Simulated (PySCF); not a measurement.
**M11/pc-1 (density fitting with cc-pvtz-jkfit) run of P2 (diphosphorus)**

What is the electrostatic solvation energy at fixed shape (COSMO, acetonitrile) of P2 (diphosphorus) at M11/pc-1 (density fitting with cc-pvtz-jkfit)? Input form: a Python script.

The results are computed with PySCF 2.14.0.

4 further runs of the same task are left out: 1 that didn't finish, 3 set aside as unsound or not needed.

**Experimental background.**

Diphosphorus, P₂: measured properties of the free molecule

All the values here are for P₂ in the gas and are taken from reference works.

Spectroscopy gives the geometry and the vibration of the molecule in its electronic ground state, X ¹Σg⁺. Ultraviolet spectroscopy puts the equilibrium P–P distance at 1.8931 Å [8]. Other compiled equilibrium distances are 1.8939 Å [5] and 1.89 Å [7], so the two more closely quoted lengths differ by 0.0008 Å. The harmonic vibrational constant ωₑ is given as 780.89 cm⁻¹ [5] and 780.8 cm⁻¹ [7]. Both are harmonic constants, to be compared with a calculated harmonic frequency; the observed fundamental lies a few cm⁻¹ lower because the bond is anharmonic.

Ionisation of the neutral molecule requires 10.53 eV [9] or 10.56 eV [7], a difference of 0.03 eV.

For dissociation into two phosphorus atoms, the energy D₀ of the ground state is 5.031 eV [5]. A second compilation gives a dissociation energy of 5.03 eV [6], and a third gives a P–P bond energy of 117 kcal/mol [4], or about 5.1 eV. D₀ is counted from the lowest vibrational level, so the well depth from a static calculation has to be reduced by the zero-point energy, about 0.05 eV, before the two are compared.

Thermochemical data give the enthalpy of formation of the gas from white phosphorus. The compiled values are 144.0 ± 2 kJ/mol at 298.15 K [3] and 143.65 ± 2.1 kJ/mol [1], which agree well within their uncertainties. An older value, 33.82 kcal/mol at 298.15 K [2], is lower by roughly 2 kJ/mol. White phosphorus is not the most stable form of the element, and a calculation that takes black phosphorus as its reference should give a larger enthalpy of formation.

Sources

[1] a printed reference work, on standard thermodynamic properties of minerals and elements
[2] a printed reference work, on heats and free energies of formation of compounds
[3] a printed reference work, on standard thermochemical values of elements and compounds
[4] a printed reference work, on lone pairs, electronegativity and diatomic bond energies
[5] a printed reference work, on spectroscopic constants of diatomic molecules
[6] a printed reference work, on electron affinities and diatomic molecule dissociation energies
[7] a printed reference work, on atomic polarizabilities and spectroscopic constants of diatomic molecules
[8] a printed reference work, on gas-phase molecular structures of inorganic molecules
[9] a printed reference work, on ionic radii, ionisation potentials and electron affinities

This is context; the session makes no direct comparison.

### Step 1. The molecule

The species is P2 (2 atoms), meant as a singlet with charge 0. SMILES: `P#P`. Geometry: the measured bond length.

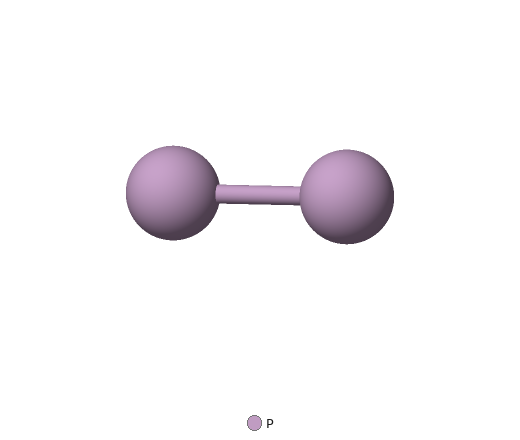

The structure, seen from a chosen angle (phosphorus pink).

### Step 2. Energy and gradient at M11/pc-1 (density fitting with cc-pvtz-jkfit)

run.py

```python
from pyscf import gto, dft

molecule = gto.Mole()
molecule.atom = '''
P    0.000000   0.000000   0.000000
P    0.000000   0.000000   1.893400
'''
molecule.verbose = 3
molecule.basis = 'pc-1'
molecule.charge = 0
molecule.max_memory = 1860
molecule.build()

mf = dft.RKS(molecule)
mf.xc = 'hyb_mgga_x_m11,mgga_c_m11'
mf = mf.density_fit(auxbasis='cc-pvtz-jkfit')
mf.kernel()

energy = mf.e_tot
print('E = %.10f Eh' % energy)
grad = mf.nuc_grad_method().kernel()
```

The run is started by

```console
$ OMP_NUM_THREADS=1 python run.py
```

What it wrote:

```text
converged SCF energy = -682.663796008422
E = -682.6637960084 Eh
--------------- DFRKS gradients ---------------
         x                y                z
0 P     0.0000000000    -0.0000000000    -0.0100670695
1 P     0.0000000000    -0.0000000000     0.0100670682
----------------------------------------------
```

Run time: 2.6 s. Hardware: 1 thread of Arm Neoverse V1, shared host; peak memory 0.28 GiB.

### Step 3. Energy and forces at M11/pc-1 (density fitting with cc-pvtz-jkfit, COSMO acetonitrile)

calc.py

```python
import pyscf.grad
from pyscf import gto, dft, solvent

mol = gto.Mole()
mol.atom = 'P 0.000000 0.000000 0.000000; P 0.000000 0.000000 1.893400'
mol.max_memory = 1860
mol.charge = 0
mol.verbose = 3
mol.basis = 'pc-1'
mol.build()

calc0 = dft.RKS(mol)
calc0.xc = 'hyb_mgga_x_m11,mgga_c_m11'
calc0 = calc0.density_fit(auxbasis='cc-pvtz-jkfit')
calc0 = calc0.PCM()
calc0.with_solvent.method = 'COSMO'
calc0.with_solvent.eps = 35.688  # acetonitrile
calc0.kernel()

e_final = calc0.e_tot
print('E(%s) = %.9f' % ('M11', e_final))
grad = calc0.Gradients().kernel()
```

The run is started by

```console
$ OMP_NUM_THREADS=1 python calc.py
```

What it wrote:

```text
WARN: PCM is an experimental feature. It is still in testing.
Features and APIs may be changed in the future.

converged SCF energy = -682.663980095373
E(M11) = -682.663980095
--------------- PCMDFRKS (+PCM) gradients ---------------
         x                y                z
0 P    -0.0000000000    -0.0000000000    -0.0100665305
1 P    -0.0000000000     0.0000000000     0.0100665303
----------------------------------------------
```

Wall time 3.6 s (1 thread of Arm Neoverse V1, shared host); peak memory 0.29 GiB.

### Step 4. What came out

At M11/pc-1 (density fitting with cc-pvtz-jkfit):

| quantity | value |
| --- | --- |
| gas phase: total energy | -682.66380 Eh |
| gas phase: dipole moment | 0.00 D |
| gas phase: HOMO energy | -10.47 eV |
| gas phase: LUMO energy | -0.72 eV |
| gas phase: HOMO–LUMO gap | 9.75 eV |
| gas phase: largest force on an atom | 0.518 eV/Å |
| COSMO, acetonitrile: total energy | -682.66398 Eh |
| COSMO, acetonitrile: dipole moment | 0.00 D |
| COSMO, acetonitrile: HOMO energy | -10.32 eV |
| COSMO, acetonitrile: LUMO energy | -0.56 eV |
| COSMO, acetonitrile: HOMO–LUMO gap | 9.76 eV |
| COSMO, acetonitrile: solvent term in the energy | -0.5 kJ/mol |
| COSMO, acetonitrile: largest force on an atom | 0.518 eV/Å |
| energy change from gas to solvent at fixed shape | -0.005 eV |

**Reading.** The solvent model (COSMO, acetonitrile) lowers the energy by 0.01 eV (−0.5 kJ/mol) at the same shape. It holds the electrostatic part alone, without cavity or dispersion terms. The largest force (COSMO, acetonitrile) is 0.52 eV/Å: the shape isn't a stationary point for this species at this level. The largest force (gas phase) is 0.52 eV/Å: the shape isn't a stationary point for this species at this level.
